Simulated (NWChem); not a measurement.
**NaCl (SMILES [Na][Cl]) in NWChem**

Wanted: energy and one-electron properties of NaCl.

The calculation is run with NWChem 7.3.0.

2 further runs of the same task are left out: 2 set aside as unsound or not needed.

**Experimental background.**

The values below come from reference works and describe the free NaCl monomer, not the rock-salt crystal. As compiled figures, they suit a general check of a calculation better than a fine test. The equilibrium bond length is given as 2.36 Å [7] and, for Na³⁵Cl, as 236.1 pm [5], which agree within rounding. The rotational constant is 0.218 cm⁻¹ [9], as expected for the ³⁵Cl species at that distance. For the stretching vibration, the reference works give 366 cm⁻¹ [11] and, for Na³⁵Cl, 364.6 cm⁻¹ [5] and 380 cm⁻¹ [10]. The last is an old, rough figure and lies well above the usual harmonic wavenumber of about 365 cm⁻¹. The 364.6 cm⁻¹ value is labelled a fundamental [5], but it matches the harmonic constant; anharmonicity puts the true fundamental some 3 to 4 cm⁻¹ lower. It is therefore best compared with a calculated harmonic wavenumber.

The dipole moment is listed as 8.97 D [7], 9.00 D [8] and, for Na³⁵Cl, 30.05 × 10⁻³⁰ C m [5]; the last is equivalent to about 9.0 D. Bond energies depend on the dissociation limit chosen. Measured from the potential minimum, separation into Na⁺ and Cl⁻ takes 5.750 eV [4], whereas separation of Na³⁵Cl into neutral atoms takes 406 kJ/mol [5], or about 4.2 eV. The gap of about 1.5 eV is the ionisation energy of sodium less the electron affinity of chlorine, so the two figures are consistent. An experimental bond energy of 98 kcal/mol [6], about 410 kJ/mol, also fits the neutral limit. The first ionisation energy of the monomer is 8.92 ± 0.06 eV [1]. Its electron affinity is given as 0.727 ± 0.01 eV [2] and as 0.66 eV [3]; the lower figure is an older one, and the higher is to be preferred.

Sources

[1] a printed reference work, on gas-phase ionization energies and ion thermochemistry of chlorine compounds
[2] a printed reference work, on electron affinities of molecules and radicals
[3] a printed reference work, on molecular dipole moments, polarizabilities and electron affinities
[4] a printed reference work, on ionic bond model for alkali halide molecules
[5] a printed reference work, on ionic bonding in gas-phase alkali halide molecules
[6] a printed reference work, on polar covalence and bond energies of gaseous halides
[7] a printed reference work, on thermodynamic properties and molecular dipole moments tables
[8] a printed reference work, on bond lengths and dipole moments of small molecules
[9] a printed reference work, on rotational energy levels and spectroscopy of linear molecules
[10] a printed reference work, on molecular spectroscopy data for small molecules
[11] a printed reference work, on vibrational frequencies versus valence and coordination number

This is context; the session makes no direct comparison.

## (1) The structure to begin with

The species is NaCl (2 atoms), meant as a singlet with charge 0. SMILES: `[Na][Cl]`. Geometry: relaxed at PBE0-D4/def2-TZVP.

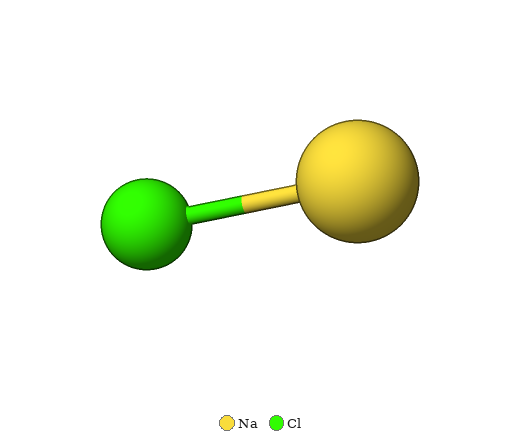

The structure, seen from a chosen angle (sodium yellow, chlorine green).

## (2) The input as written

Contents of clna.nw:

```
start clna
title "ClNa"
memory total 2200 mb
geometry units atomic noautoz
  Na    -1.87007297     0.57466571    -0.97698841
  Cl     1.92581989    -0.68823825     0.98454731
end
basis spherical bse
  * library 4-31G
end
relativistic
  douglas-kroll dkh
end
cosmo
  do_cosmo_smd true
  solvent hexane
end
dft
  xc m06-l
  mult 1
  grid xfine
  convergence energy 1e-05
  maxiter 100
  mulliken
  print low
end
property
  dipole
  efieldgrad
  esp
  quadrupole
end
task dft property
```

Command:

```bash
$ nwchem clna.nw > clna.out
```

Log:

```text
Northwest Computational Chemistry Package (NWChem) 7.3.0
             --------------------------------------------------------

           Job information
           ---------------

    nwchem branch   = 7.3.0
    use scalapack   = T
    input           = clna.nw
    prefix          = clna.
    data base       = ./clna.db
    status          = startup
    nproc           =        1

           Memory information
           ------------------

    heap     =     72089596 doubles =      550.0 Mbytes
    stack    =     72089601 doubles =      550.0 Mbytes
    global   =    144179200 doubles =     1100.0 Mbytes (distinct from heap & stack)
    total    =    288358397 doubles =     2200.0 Mbytes
    verify   = yes
    hardfail = no

           Directory information
           ---------------------

  0 permanent = .
  0 scratch   = .

                                NWChem Input Module
                                -------------------

                                       ClNa
                                       ----
 ORDER OF PRIMARY AXIS IS BEING SET TO 4
 C4V symmetry detected

                             Geometry "geometry" -> ""
                             -------------------------

 Output coordinates in a.u. (scale by  1.000000000 to convert to a.u.)

  No.       Tag          Charge          X              Y              Z
 ---- ---------------- ---------- -------------- -------------- --------------
    1 Na                  11.0000     0.00000000     0.00000000    -2.70511622
    2 Cl                  17.0000     0.00000000     0.00000000     1.75036932

      Atomic Mass
      -----------

      Na                22.989800
      Cl                34.968850

 Effective nuclear repulsion energy (a.u.)      41.9707343496

            Nuclear Dipole moment (a.u.)
            ----------------------------
        X                 Y               Z
 ---------------- ---------------- ----------------
     0.0000000000     0.0000000000    -0.0000000000

      Symmetry information
      --------------------

 Group name             C4v
 Group number             18
 Group order               8
 No. of unique centers     2

      Symmetry unique atoms

     1    2

            XYZ format geometry
            -------------------
     2
 geometry
 Na                    0.00000000     0.00000000    -1.43148596
 Cl                    0.00000000     0.00000000     0.92625562

 ==============================================================================
                                internuclear distances
 ------------------------------------------------------------------------------
       center one      |      center two      | atomic units |       a.u.
 ------------------------------------------------------------------------------
    2 Cl               |   1 Na               |     4.45549  |     4.45549
 ------------------------------------------------------------------------------
                         number of included internuclear distances:          1
 ==============================================================================

 Summary of "ao basis" -> "" (spherical)
 ------------------------------------------------------------------------------
       Tag                 Description            Shells   Functions and Types
 ---------------- ------------------------------  ------  ---------------------
 *                           4-31G                    on all atoms

Douglas-Kroll integrals are switched on !

Integrals for the no-pair equation with external-field projection operators
will be computed (Douglas-Kroll-Hess).

                              NWChem Property Module
                              ----------------------

                                       ClNa

  itol2e modified to match energy
  convergence criterion.

                                 NWChem DFT Module
                                 -----------------

                                       ClNa

  bas_tag_lib: failed to locate basis na_4-31g in file <dir>
 ------------------------------------------------------------------------
 bas_tag_lib: no such basis available                   0
 ------------------------------------------------------------------------
 ------------------------------------------------------------------------
  current input line :
    33: task dft property
 ------------------------------------------------------------------------
 ------------------------------------------------------------------------
 There is an error in the input file
 ------------------------------------------------------------------------

0:bas_tag_lib: no such basis available:Received an Error in Communication
  Errorcode: -1
```

Wall time 0.79 s (1 thread of Intel Xeon Platinum 8375C at 2.90GHz (Ice Lake), shared host); peak memory 0.074 GiB.

## (3) What went wrong

The program broke off before the end.

The telling line is `bas_tag_lib: failed to locate basis na_4-31g in file <dir>`. The cause is that the program or basis doesn't cover what is asked for. To mend it: basis set 6-311++G(3df,3pd) in place of 4-31G.
